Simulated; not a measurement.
# V: relaxing cell and atoms and elastic constants, part 2 of 2

The task, for V: 2 runs in a chain (relaxing cell and atoms and elastic constants).

DFT PBEsol, scalar-relativistic, plane waves, PAW. Earlier steps stand in the parts before.

### Step 3. Elastic constants: mesh 62×62×62

It takes the final geometry of step 2.

Input file input.yaml:

```yaml
crystal:
  lattice:
    - [-1.4792871305, 1.4792871305, 1.4792871305]
    - [1.4792871305, -1.4792871305, 1.4792871305]
    - [1.4792871305, 1.4792871305, -1.4792871305]
  atoms:
    - { symbol: V, position: [0.0, 0.0, 0.0] }
scf:
  occupations: { method: gaussian, width: 0.1 }
output:
  eigenvalues: true
kpoints:
  mp_grid: { grid: [62, 62, 62] }
hamiltonian:
  xc: pbesol
elastic:
  mode: relaxed_ion
  amplitude: 0.005
  stencil: two_point
```

The run is started by

```bash
> dft run input.yaml --threads 8 --pin off --max-ram 24576MiB --backend cpu --events-out ev --progress --plain --runs-dir out
```

Standard output:

```text
Warning: RAYON_NUM_THREADS=8 ignored (pool sized by the plan → 8); use --threads N
Engine: dft, aarch64-unknown-linux-gnu
Pseudopotentials: kind: paw
Pseudopotential: V, paw, valence charge 13, recommended cutoff 420 eV (normal), V.paw
Functional definition: PBEsol
  exchange = pbesol_x
  correlation = pbesol_c
Crystal: 1 atoms, lattice volume = 12.948 Å³
Basis set: ecut = 420 eV, 249 PW (Γ), exchange–correlation on 36×36×36 points (8 copies of the dense FFT grid, shifted against one another)
Bands: 11, of which v1, the nominal top of the filled ones, is band 7 counted from 1 (6 counted from 0)
Symmetry: 48 space group operations
Space group: Im-3m (ITA 229), of the structure as read, at distance tolerance 2.3e-5 Å
k-points: 5728 of 238328
Non-local potential: V, projectors of the file, l = 0: 3, l = 1: 2, l = 2: 3, l = 3: 1
PAW form: soft (Blöchl's): semilocal exchange-correlation on the pseudo side does not see the compensation charge
PAW frozen core: V, regenerated for the run's functional, and the local potential with it (the file was generated under x = pbe(κ = 0.804, μ = 0.2195149727645171), c = pbe(β = 0.06672455060314922))
PAW one-centre angular grid: V, 590 points (default); XC on 64 Gauss nodes
Initial density: superposition of atomic densities (neutral atoms: chi_scale 0, normalization atom), corrected by the library's trained network
Initial wavefunctions: pseudopotential atomic-orbital guess
Functional: x = pbesol(κ = 0.804, μ = 0.12345679012345678), c = pbesol(β = 0.046)
SCF iter   1: F=—  HF=-2885.296256 eV  |F-HF|=—  |Δ(HF+E_count)|=         —  Δρ=1.02e-2  dr2=7.04e-3  ethr=1.77e-3  ⟨swp⟩=4.0  Hψ=318381  notcnv=0
preconditioner: auto → none  [metal: Δε(μ)=0.000 eV  Ē_g=7.050 eV  σ=0.100 eV  W_gap=0.00  n_scr=0 (ndim 8)  ℏωp=23.1 eV  f_vac=0.000  D(μ)=1.69/eV (n_scr^D=18)]
SCF iter   2: F=—  HF=-2885.294653 eV  |F-HF|=—  |Δ(HF+E_count)|=   1.60e-3  Δρ=4.28e-3  dr2=1.34e-3  ethr=5.42e-5  ⟨swp⟩=3.0  Hψ=167752  notcnv=0  defer=1101
SCF iter   3: F=—  HF=-2885.294293 eV  |F-HF|=—  |Δ(HF+E_count)|=   3.61e-4  Δρ=2.03e-3  dr2=1.21e-4  ethr=1.03e-5  ⟨swp⟩=2.9  Hψ=100065  notcnv=0  defer=1101
SCF iter   4: F=—  HF=-2885.294292 eV  |F-HF|=—  |Δ(HF+E_count)|=   6.66e-7  Δρ=2.11e-4  dr2=1.26e-6  ethr=9.31e-7  ⟨swp⟩=1.0  Hψ=61808  notcnv=0  defer=1101
SCF iter   5: F=—  HF=-2885.294293 eV  |F-HF|=—  |Δ(HF+E_count)|=   7.79e-7  Δρ=1.22e-5  dr2=5.43e-9  ethr=9.66e-9  ⟨swp⟩=1.0  Hψ=61808  notcnv=0  defer=1101
SCF iter   6: F=—  HF=-2885.294293 eV  |F-HF|=—  |Δ(HF+E_count)|=   2.15e-9  Δρ=1.04e-6  dr2=9.14e-11  ethr=4.17e-11  ⟨swp⟩=1.7  Hψ=78953  notcnv=0  defer=1101
SCF iter   7: F=-2885.294293 eV  HF=-2885.294293 eV  |F-HF|=9.09e-13  |Δ(HF+E_count)|=  1.36e-11  Δρ=2.88e-8  dr2=6.08e-14  ethr=1.00e-12  ⟨swp⟩=3.3  Hψ=249178  notcnv=0
SCF 1 converged in 7 iterations: F = -2885.294293 eV  dr2 = 6.08e-14
Crystal: 1 atoms, lattice volume = 12.884 Å³
Symmetry: 16 space group operations
k-points: 16144 of 238328
Initial density: handed on by an earlier stage of this run
Initial wavefunctions: those handed on with the density
iter 1 solved again at ethr=1.65e-7 eV; its pass at ethr=3.10e-3 eV (dr2=2.14e-5 eV) is discarded
SCF iter   1: F=—  HF=-2885.294000 eV  |F-HF|=—  |Δ(HF+E_count)|=         —  Δρ=6.17e-4  dr2=2.14e-5  ethr=1.65e-7  ⟨swp⟩=2.0  Hψ=1159258  notcnv=0  defer=7
preconditioner: auto → none  [metal: Δε(μ)=0.000 eV  Ē_g=7.063 eV  σ=0.100 eV  W_gap=0.00  n_scr=0 (ndim 8)  ℏωp=23.1 eV  f_vac=0.000  D(μ)=1.70/eV (n_scr^D=18)]
SCF iter   2: F=—  HF=-2885.293999 eV  |F-HF|=—  |Δ(HF+E_count)|=   1.81e-7  Δρ=3.28e-4  dr2=4.84e-6  ethr=1.64e-7  ⟨swp⟩=2.7  Hψ=272155  notcnv=0  defer=7
SCF iter   3: F=—  HF=-2885.293996 eV  |F-HF|=—  |Δ(HF+E_count)|=   2.99e-6  Δρ=1.33e-4  dr2=8.18e-7  ethr=3.72e-8  ⟨swp⟩=2.7  Hψ=263385  notcnv=0  defer=7
SCF iter   4: F=—  HF=-2885.293997 eV  |F-HF|=—  |Δ(HF+E_count)|=   5.63e-7  Δρ=1.46e-5  dr2=2.13e-8  ethr=6.29e-9  ⟨swp⟩=2.2  Hψ=267385  notcnv=0  defer=7
SCF iter   5: F=—  HF=-2885.293997 eV  |F-HF|=—  |Δ(HF+E_count)|=   1.41e-9  Δρ=7.85e-7  dr2=5.18e-11  ethr=1.64e-10  ⟨swp⟩=1.4  Hψ=182374  notcnv=0  defer=7
SCF iter   6: F=—  HF=-2885.293997 eV  |F-HF|=—  |Δ(HF+E_count)|=  2.05e-11  Δρ=5.69e-8  dr2=2.02e-13  ethr=3.98e-13 (applied; sched 1.00e-12)  ⟨swp⟩=2.2  Hψ=221765  notcnv=0  defer=1800
SCF iter   7: F=-2885.293997 eV  HF=-2885.293997 eV  |F-HF|=1.36e-12  |Δ(HF+E_count)|=    0.00e0  Δρ=9.84e-9  dr2=3.82e-15  ethr=1.00e-12  ⟨swp⟩=3.2  Hψ=459251  notcnv=0
SCF 2 converged in 7 iterations: F = -2885.293997 eV  dr2 = 3.82e-15
Crystal: 1 atoms, lattice volume = 13.013 Å³
iter 1 solved again at ethr=5.45e-10 eV; its pass at ethr=3.10e-3 eV (dr2=7.09e-8 eV) is discarded
SCF iter   1: F=—  HF=-2885.293999 eV  |F-HF|=—  |Δ(HF+E_count)|=         —  Δρ=1.48e-4  dr2=6.96e-8  ethr=5.45e-10  ⟨swp⟩=2.0  Hψ=1117792  notcnv=0
preconditioner: auto → none  [metal: Δε(μ)=0.000 eV  Ē_g=6.990 eV  σ=0.100 eV  W_gap=0.00  n_scr=0 (ndim 8)  ℏωp=23.0 eV  f_vac=0.000  D(μ)=1.72/eV (n_scr^D=18)]
SCF iter   2: F=—  HF=-2885.293996 eV  |F-HF|=—  |Δ(HF+E_count)|=   2.09e-6  Δρ=7.39e-5  dr2=1.61e-8  ethr=5.35e-10  ⟨swp⟩=1.0  Hψ=174248  notcnv=0
SCF iter   3: F=—  HF=-2885.293996 eV  |F-HF|=—  |Δ(HF+E_count)|=   1.66e-8  Δρ=1.27e-5  dr2=7.10e-9  ethr=1.24e-10  ⟨swp⟩=2.7  Hψ=270756  notcnv=0
SCF iter   4: F=—  HF=-2885.293996 eV  |F-HF|=—  |Δ(HF+E_count)|=   2.45e-9  Δρ=8.45e-7  dr2=6.60e-12  ethr=5.46e-11  ⟨swp⟩=2.9  Hψ=278690  notcnv=0
SCF iter   5: F=—  HF=-2885.293996 eV  |F-HF|=—  |Δ(HF+E_count)|=  6.37e-12  Δρ=6.85e-8  dr2=2.00e-13  ethr=5.08e-14 (applied; sched 1.00e-12)  ⟨swp⟩=1.5  Hψ=196677  notcnv=0  defer=3320
SCF iter   6: F=-2885.293996 eV  HF=-2885.293996 eV  |F-HF|=4.55e-13  |Δ(HF+E_count)|=  1.82e-12  Δρ=1.22e-8  dr2=1.20e-14  ethr=1.00e-12  ⟨swp⟩=3.1  Hψ=455883  notcnv=0
SCF 3 converged in 6 iterations: F = -2885.293996 eV  dr2 = 1.20e-14
Symmetry: 8 space group operations
k-points: 31280 of 238328
iter 1 solved again at ethr=2.41e-7 eV; its pass at ethr=3.10e-3 eV (dr2=3.13e-5 eV) is discarded
SCF iter   1: F=—  HF=-2885.294286 eV  |F-HF|=—  |Δ(HF+E_count)|=         —  Δρ=8.19e-4  dr2=4.08e-5  ethr=2.41e-7  ⟨swp⟩=2.2  Hψ=2220088  notcnv=0  defer=5
preconditioner: auto → none  [metal: Δε(μ)=0.000 eV  Ē_g=7.025 eV  σ=0.100 eV  W_gap=0.00  n_scr=0 (ndim 8)  ℏωp=23.1 eV  f_vac=0.000  D(μ)=1.71/eV (n_scr^D=18)]
SCF iter   2: F=—  HF=-2885.294275 eV  |F-HF|=—  |Δ(HF+E_count)|=   1.09e-5  Δρ=2.81e-4  dr2=2.86e-6  ethr=2.41e-7  ⟨swp⟩=1.4  Hψ=366147  notcnv=0  defer=5
SCF iter   3: F=—  HF=-2885.294271 eV  |F-HF|=—  |Δ(HF+E_count)|=   4.24e-6  Δρ=7.30e-5  dr2=1.53e-7  ethr=2.20e-8  ⟨swp⟩=1.0  Hψ=337785  notcnv=0  defer=5
SCF iter   4: F=—  HF=-2885.294271 eV  |F-HF|=—  |Δ(HF+E_count)|=   1.45e-7  Δρ=1.50e-5  dr2=2.23e-8  ethr=1.17e-9  ⟨swp⟩=2.3  Hψ=418089  notcnv=0  defer=5
SCF iter   5: F=—  HF=-2885.294271 eV  |F-HF|=—  |Δ(HF+E_count)|=   7.20e-9  Δρ=1.68e-6  dr2=1.86e-10  ethr=1.71e-10  ⟨swp⟩=2.8  Hψ=540558  notcnv=0  defer=5
SCF iter   6: F=—  HF=-2885.294271 eV  |F-HF|=—  |Δ(HF+E_count)|=  7.73e-12  Δρ=4.04e-7  dr2=6.41e-12  ethr=1.43e-12  ⟨swp⟩=1.6  Hψ=404548  notcnv=0  defer=5
SCF iter   7: F=-2885.294271 eV  HF=-2885.294271 eV  |F-HF|=4.55e-13  |Δ(HF+E_count)|=  2.27e-12  Δρ=1.66e-8  dr2=9.81e-15  ethr=1.00e-12  ⟨swp⟩=2.3  Hψ=1176676  notcnv=0
SCF 4 converged in 7 iterations: F = -2885.294271 eV  dr2 = 9.81e-15
iter 1 solved again at ethr=4.10e-10 eV; its pass at ethr=3.10e-3 eV (dr2=5.33e-8 eV) is discarded
SCF iter   1: F=—  HF=-2885.294273 eV  |F-HF|=—  |Δ(HF+E_count)|=         —  Δρ=9.98e-5  dr2=5.22e-8  ethr=4.10e-10  ⟨swp⟩=1.8  Hψ=2097088  notcnv=0  defer=1
preconditioner: auto → none  [metal: Δε(μ)=0.000 eV  Ē_g=7.026 eV  σ=0.100 eV  W_gap=0.00  n_scr=0 (ndim 8)  ℏωp=23.1 eV  f_vac=0.000  D(μ)=1.71/eV (n_scr^D=18)]
SCF iter   2: F=—  HF=-2885.294271 eV  |F-HF|=—  |Δ(HF+E_count)|=   1.96e-6  Δρ=4.97e-5  dr2=9.78e-9  ethr=4.02e-10  ⟨swp⟩=2.1  Hψ=390478  notcnv=0  defer=1
SCF iter   3: F=—  HF=-2885.294271 eV  |F-HF|=—  |Δ(HF+E_count)|=   1.96e-8  Δρ=1.77e-5  dr2=3.49e-9  ethr=7.53e-11  ⟨swp⟩=2.9  Hψ=553497  notcnv=0  defer=1
SCF iter   4: F=—  HF=-2885.294271 eV  |F-HF|=—  |Δ(HF+E_count)|=   3.29e-9  Δρ=1.20e-6  dr2=7.90e-12  ethr=2.68e-11  ⟨swp⟩=2.5  Hψ=455772  notcnv=0  defer=1
SCF iter   5: F=—  HF=-2885.294271 eV  |F-HF|=—  |Δ(HF+E_count)|=  1.14e-11  Δρ=9.91e-8  dr2=1.94e-13  ethr=6.08e-14 (applied; sched 1.00e-12)  ⟨swp⟩=2.2  Hψ=499608  notcnv=0  defer=6276
SCF iter   6: F=-2885.294271 eV  HF=-2885.294271 eV  |F-HF|=0.00e0  |Δ(HF+E_count)|=  2.27e-12  Δρ=7.81e-9  dr2=2.25e-15  ethr=1.00e-12  ⟨swp⟩=3.0  Hψ=882621  notcnv=0
SCF 5 converged in 6 iterations: F = -2885.294271 eV  dr2 = 2.25e-15
SCF converged after 7 iterations
Free energy (F): -2885.294293 eV
Harris-Foulkes:  -2885.294293 eV  (|F-HF|=9.09e-13)
Internal energy: -2885.285727 eV  (E = F + TS)
E sigma→0 (E₀):  -2885.290010 eV
Entropy (-TS):   -0.008566 eV (-8.566 meV/atom)
Fermi energy:    17.160279 eV
--- Per-component energies (eV) ---
  E_band       = -134.714476
  E_kinetic    = 337.378136
  E_local      = -866.426280  (includes V_loc(G=0)·N_el)
  E_nonlocal   = -43.857647
  E_hartree    = 400.590504
  E_xc         = -129.866330
  E_vxc        = -165.380953  (∫ρ·V_xc dr)
  E_paw        = -1086.549964  (= ΣΔE_a)
  E_vpaw       = -197.609030  (= ΣTr[D̂ρ^β])
  E_aug_tail   = 0.000281  (compensation charges beyond the density's cutoff)
  E_ewald      = -1496.704105
  E_core_change = 0.149679  (= ΣΔE_core)
  E_smearing   = -0.008566  (= −TS)
  E_closure    = 0.000000  (closes the sum)
  Σ components = -2885.294293   (vs F -2885.294293, Δ=0.00e0)
--- Forces (eV/Å), atoms counted from 1 ---
  atom   1  V     -0.00000000     0.00000000     0.00000000
  max |Σ_I F_I| component: 4.11e-32 eV/Å
--- Stress (GPa, compression-positive) ---
       -0.005973      -0.000000      -0.000000
        0.000000      -0.005973       0.000000
        0.000000      -0.000000      -0.005973
  P = ⅓ Tr σ = -0.0060 GPa (-0.060 kbar)
--- Band table (eV; the first three rows and the last of 5728) ---
  k-point 0: bands = ["-46.2490", "-19.5793", "-19.5793", "-19.5793", "10.4745", "17.5809", "17.5809", "17.5809", "19.6926", "19.6926", "38.0050"]
  k-point 1: bands = ["-46.2484", "-19.5821", "-19.5801", "-19.5793", "10.4855", "17.5761", "17.5801", "17.5890", "19.6866", "19.6929", "37.9870"]
  k-point 2: bands = ["-46.2467", "-19.5904", "-19.5826", "-19.5793", "10.5184", "17.5615", "17.5774", "17.6130", "19.6691", "19.6938", "37.9329"]
  k-point 5727: bands = ["-45.8531", "-20.2813", "-20.2813", "-20.2813", "13.9603", "13.9603", "21.1113", "21.1113", "21.1113", "27.7168", "27.7168"]
--- Elastic constants: 2 strain directions × 2 members + reference (group order 48) ---
  dense FFT box of the reference and of every strained cell: 18×18×18
  strains applied: 11, 23; error gains: componentwise 1.00 (the most a stress slope's error grows in a printed constant), spectral 1.73 (1 for all six strains in a standard setting)
  C = ∂σ_k/∂η_j (tension-positive GPa; Voigt order 11 22 33 23 13 12):
       293.248    148.775    148.775     -0.000      0.000      0.000
       148.775    293.248    148.775     -0.000      0.000     -0.000
       148.775    148.775    293.248      0.000     -0.000      0.000
        -0.000     -0.000      0.000     21.990     -0.000     -0.000
        -0.000     -0.000      0.000      0.000     21.990     -0.000
        -0.000      0.000     -0.000      0.000     -0.000     21.990
  reference stress σ⁰ (GPa):      0.006      0.006      0.006     -0.000     -0.000      0.000
  C* (energy form; C + prestress term) asymmetry max|C*_kj − C*_jk| = 5.684e-14 GPa — a small one proves nothing (zero by symmetry where the batch's group is 432, −43m or m−3m); a large one is finite-difference/SCF noise where every solve meets its electron count
  moduli (Voigt/Reuss/Hill, GPa): K = 196.93/196.93/196.93   G = 42.09/30.47/36.28   E = 102.54   ν = 0.413
  mechanically stable: yes (min eigenvalue of sym C = 21.99 GPa)
  strain η (Voigt 11):  stress-route row diagonal C_11 = 293.25 GPa, energy-path curvature d²(F+E_count+ΔE)/dδ²/Ω₀ = 293.26 GPa
         δ    σ_11 (GPa)             F (eV)   n_scf  n_hpsi   n_pw
    -5.000e-3      -1.4812       -2885.2939969       7  3021773    261   relax 0 steps, max|allowed force component| 0.00e0 eV/Å
     5.000e-3       1.4513       -2885.2939964       6  2690390    263   relax 0 steps, max|allowed force component| 0.00e0 eV/Å
  strain η (Voigt 23):  stress-route row diagonal C_44 = 21.99 GPa, energy-path curvature d²(F+E_count+ΔE)/dδ²/Ω₀ = 22.01 GPa
         δ    σ_23 (GPa)             F (eV)   n_scf  n_hpsi   n_pw
    -5.000e-3      -0.1100       -2885.2942707       7  5844219    262   relax 0 steps, max|allowed force component| 0.00e0 eV/Å
     5.000e-3       0.1100       -2885.2942707       6  5259328    262   relax 0 steps, max|allowed force component| 0.00e0 eV/Å
```

Run time: 3.1 min. Hardware: 8 threads of Arm Neoverse V2, shared host; peak memory 5.4 GiB.

What follows for a polycrystal (Hill averages; density 6.533 g/cm³):

| quantity | value |
| --- | --- |
| bulk modulus B | 196.9 GPa |
| shear modulus G | 36.3 GPa |
| B/G | 5.43 |
| universal anisotropy index | 1.91 |
| sound speeds v_l, v_t | 6128, 2357 m/s |
| Debye temperature Θ | 339 K |

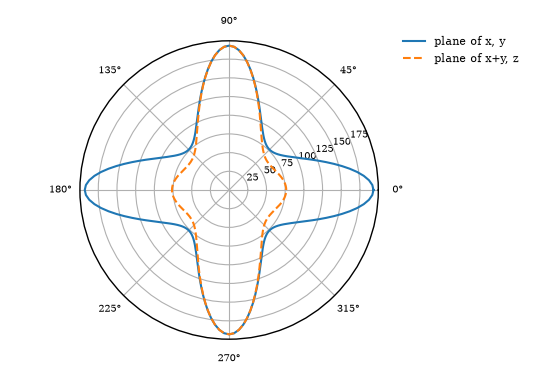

Young's modulus (GPa, as the radius) by direction in planes through the Cartesian axes; the angle runs from the first direction named to the second, and planes that repeat another are left out.

### Step 4. Summary of results

This closing draws on all 2 parts.

```
step  volume (Å³/atom)  pressure (GPa)  energy (eV)  gap on the mesh (eV)  time
   2             12.95             0.0    -2885.290                  0.00  34 s
```

```
                           quantity                                                                      value
relaxed cell, step 2 (conventional)  a = 2.959 Å, b = 2.959 Å, c = 2.959 Å, α = 90.00°, β = 90.00°, γ = 90.00°
        C11, C12, C44 (relaxed-ion)                                                           293, 149, 22 GPa
       B, G, E (Hill) (relaxed-ion)                                                           197, 36, 103 GPa
        Poisson ratio (relaxed-ion)                                                                       0.41
                  Debye temperature                                                                      339 K
```

In words: It is stable against strain: the least eigenvalue of C is 22 GPa. B/G = 5.43 lies over 1.75, which by Pugh's rule of thumb suggests ductile behaviour; Young's modulus ranges from about 64 to 193 GPa with direction. A measured Debye temperature of V is 383 K (a printed reference work, data compilation); the calculated 339 K misses it by -11.5 %. Measured lattice constant a of V: 3.024 Å (300 K; a printed reference work, data compilation). This calculation gives 2.959 Å (-2.2 %). That is the cell relaxed with PBEsol, without thermal expansion or zero-point motion.
